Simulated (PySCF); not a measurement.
**TPSS/cc-pVTZ run of SiH4 (silane)**

Aim: the vertical singlet–triplet gap of SiH4 (silane) at TPSS/cc-pVTZ, from 2 runs. 

The calculation is run with PySCF 2.14.0.

7 further runs of the same task are left out: 7 set aside as unsound or not needed. Runs told in other sessions of the task aren't counted.

**Experimental background.**

All values here are for the gas-phase molecule and come from reference works, so they suit general comparison rather than fine tests. The Si–H bond length is given as 1.480 ± 0.005 Å [3], with 1.479 Å [1] and 1.481 Å [2] beside it.

The vibrational fundamentals include the symmetric stretch ν₁ (a₁) at 2187.0 cm⁻¹, the antisymmetric stretch ν₃ (t₂) at 2190.6 cm⁻¹ and the bend ν₄ (t₂) at 914.2 cm⁻¹ [7]. Anharmonicity puts the observed stretches roughly 80 cm⁻¹ below harmonic frequencies, far more than the gap between the two.

The standard enthalpy of formation of the gas is 34.3 kJ/mol [4]; another compilation gives 8.2 kcal/mol at 298.15 K [6], which is the same value within rounding. Relative to a static reaction energy from solid silicon and H₂, zero-point motion raises the enthalpy by about 20 kJ/mol, and thermal terms at room temperature lower it by about 10 kJ/mol.

The first ionisation energy is 11.00 ± 0.02 eV [10]. This corresponds to the adiabatic threshold; vertical ionisation lies more than 1 eV higher, because the cation distorts strongly from the tetrahedral shape.

For the Si 2p core level, Rydberg series limits in soft X-ray absorption lie at 107.2 eV (2p₃/₂) and 107.8 eV (2p₁/₂) [9]. The difference of 0.6 eV is the spin-orbit splitting. Photoelectron spectroscopy gives a Si 2p binding energy of 107.1 eV [12], slightly below both limits.

Gas-kinetic measurements give Arrhenius activation energies for hydrogen abstraction. For attack by CF₃ they are 4.9 kcal/mol with SiH₄ and 6.0 kcal/mol with SiD₄; for CH₃ they are 6.9 and 8.2 kcal/mol [8]. Deuteration thus raises the activation energy by 1.1 and 1.3 kcal/mol, in the direction expected from the lower zero-point energy of the Si–D bond. These are fitted rate parameters, not classical barrier heights.

The remaining values are less secure. The bend ν₂ (e) is listed at 974.6 cm⁻¹ [7], a little above the usual value of about 970 cm⁻¹. Stretching frequencies of 2180 cm⁻¹ (symmetric) and 2183 cm⁻¹ (antisymmetric) [1] are old and several cm⁻¹ too low. A formation enthalpy of 30.54 kJ/mol [5] is likewise an older figure, below the now usual 34 kJ/mol. The average dipole polarizability of 5.44 × 10⁻²⁴ cm³ [11] is unusually high, the usual value being about 4.8 × 10⁻²⁴ cm³.

Sources

[1] a printed reference work, on XH stretching frequencies of simple hydrides
[2] a printed reference work, on equilibrium geometries of small hydride molecules
[3] a printed reference work, on bond lengths and angles of inorganic molecules
[4] a printed reference work, on standard thermodynamic data of inorganic substances
[5] a printed reference work, on standard thermochemical data of inorganic and organic substances
[6] a printed reference work, on standard thermochemical properties of inorganic compounds
[7] a printed reference work, on vibrational frequencies of small polyatomic molecules
[8] a printed reference work, on gas-phase hydrogen abstraction by radicals from silanes
[9] a printed reference work, on synchrotron absorption and photoionization spectroscopy of molecules
[10] a printed reference work, on ionisation energies of gas-phase atoms and small molecules
[11] a printed reference work, on average electric dipole polarizabilities of molecules
[12] a printed reference work, on core-level binding energies from photoelectron spectroscopy

This is context; the session makes no direct comparison.

## 1. The molecule

SiH4: 5 atoms, total charge 0, spin state singlet. SMILES: `[SiH4]`. The coordinates come from a PBE0-D4/def2-TZVP relaxation.

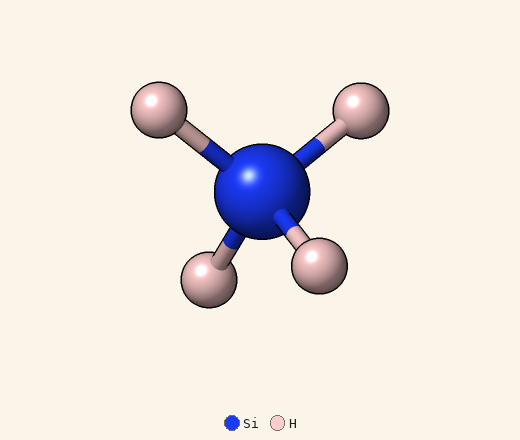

The structure, seen from a chosen angle (silicon blue, hydrogen pink).

## 2. The energy at TPSS/cc-pVTZ

input.xyz

```xyz
5
H4Si
Si     0.000000     0.000000    -0.000100
H      0.967600    -0.688400     0.890900
H     -1.331000     0.044900     0.656000
H     -0.105100    -0.740300    -1.282600
H      0.468500     1.383800    -0.264200
```

run.py

```python
# [SiH4]
from pyscf import gto, dft

system = gto.Mole()
system.atom = 'input.xyz'
system.basis = 'cc-pvtz'
system.charge = 0
system.verbose = 3
system.max_memory = 1860
system.build()

ks = dft.RKS(system, xc='tpss')
ks.grids.level = 5
ks.conv_tol = 1e-10
ks.kernel()
if not ks.converged:
    ks = ks.newton().run(ks.mo_coeff, ks.mo_occ)

energy = ks.e_tot
print('Final energy', energy)
```

Started as:

```sh
$ OMP_NUM_THREADS=1 python run.py
```

Standard output:

```text
converged SCF energy = -291.923632544455
Final energy -291.92363254445456
```

It took 21 s on 1 thread of Arm Neoverse N1, shared host; peak memory 0.46 GiB.

## 3. The triplet, same level

run.py

```python
from pyscf import gto, dft

mol = gto.M(
    atom=[
    ('Si', (-0.000000, 0.000000, -0.000100)),
    ('H', (0.967600, -0.688400, 0.890900)),
    ('H', (-1.331000, 0.044900, 0.656000)),
    ('H', (-0.105100, -0.740300, -1.282600)),
    ('H', (0.468500, 1.383800, -0.264200)),
],
    verbose=4,
    max_memory=1860,
    spin=2,
    basis='cc-pvtz',
)

mf = dft.UKS(mol, xc='tpss')
mf.grids.level = 5
mf.conv_tol = 1e-10
mf.kernel()
if not mf.converged:
    mf = mf.newton().run(mf.mo_coeff, mf.mo_occ)

e_final = mf.e_tot
print(f'total energy: {e_final:.8f} hartree')
```

Started as:

```sh
$ OMP_NUM_THREADS=1 python run.py
```

Standard output:

```text
PySCF version 2.14.0

[INPUT] num. atoms = 5
[INPUT] num. electrons = 18
[INPUT] charge = 0
[INPUT] spin (= nelec alpha-beta = 2S) = 2
[INPUT] symmetry False subgroup None
[INPUT] Mole.unit = angstrom
[INPUT] Symbol           X                Y                Z      unit          X                Y                Z       unit  Magmom
[INPUT]  1 Si     0.000000000000   0.000000000000  -0.000100000000 AA    0.000000000000   0.000000000000  -0.000188972612 Bohr   0.0
[INPUT]  2 H      0.967600000000  -0.688400000000   0.890900000000 AA    1.828498998129  -1.300887464151   1.683557004375 Bohr   0.0
[INPUT]  3 H     -1.331000000000   0.044900000000   0.656000000000 AA   -2.515225471796   0.084848702993   1.239660337715 Bohr   0.0
[INPUT]  4 H     -0.105100000000  -0.740300000000  -1.282600000000 AA   -0.198610215692  -1.398964250016  -2.423762727367 Bohr   0.0
[INPUT]  5 H      0.468500000000   1.383800000000  -0.264200000000 AA    0.885336689359   2.615003011173  -0.499265642110 Bohr   0.0

nuclear repulsion = 21.2705882798215
number of shells = 33
number of NR pGTOs = 123
number of NR cGTOs = 90
basis = cc-pvtz
ecp = {}

[... 35 lines left out ...]
[... the frontier-level lines of each cycle are left out ...]
[... 7 lines left out ...]
[... 11 lines left out ...]
[... 11 lines left out ...]
[... 10 lines left out ...]
[... 7 lines left out ...]
[... 11 lines left out ...]
[... 12 lines left out ...]
[... 11 lines left out ...]
[... 5 lines left out ...]

cycle= 46 E= -291.608314956376  delta_E= -1.87e-09  |g|= 7.93e-05  |ddm|= 0.00407


cycle= 47 E= -291.608314961333  delta_E= -4.96e-09  |g|= 4.19e-05  |ddm|= 0.00593


cycle= 48 E= -291.60831496357  delta_E= -2.24e-09  |g|= 7.73e-06  |ddm|= 0.00442


cycle= 49 E= -291.608314962847  delta_E= 7.24e-10  |g|= 5.64e-06  |ddm|= 0.0134


cycle= 50 E= -291.608314962862  delta_E= -1.48e-11  |g|= 4.85e-07  |ddm|= 0.000865


Extra cycle  E= -291.608314962855  delta_E= 7.11e-12  |g|= 2.49e-06  |ddm|= 1.43e-05
converged SCF energy = -291.608314962855  <S^2> = 2.0101021  2S+1 = 3.0067272
total energy: -291.60831496 hartree
```

Wall time 3.4 min (1 thread of Arm Neoverse N1, shared host); peak memory 0.5 GiB.

## 4. What came out

Level: TPSS/cc-pVTZ.

| quantity | value |
| --- | --- |
| singlet: total energy | -291.92363 Eh |
| singlet: dipole moment | 0.00 D |
| singlet: HOMO energy | -8.77 eV |
| singlet: LUMO energy | 0.56 eV |
| singlet: HOMO–LUMO gap | 9.34 eV |
| triplet: total energy | -291.60831 Eh |
| triplet: dipole moment | 1.46 D |
| triplet: HOMO energy (highest over α and β) | -0.92 eV |
| triplet: ⟨S²⟩ | 2.010 |
| vertical energy of the triplet above the singlet | 8.580 eV |

What this shows: At this shape the triplet lies 8.58 eV (198 kcal/mol) above the singlet. Mulliken charges (singlet) run from -0.06 on H2 to +0.22 on Si1; they depend strongly on the basis. Mulliken charges (triplet) run from -0.22 on Si1 to +0.06 on H4.
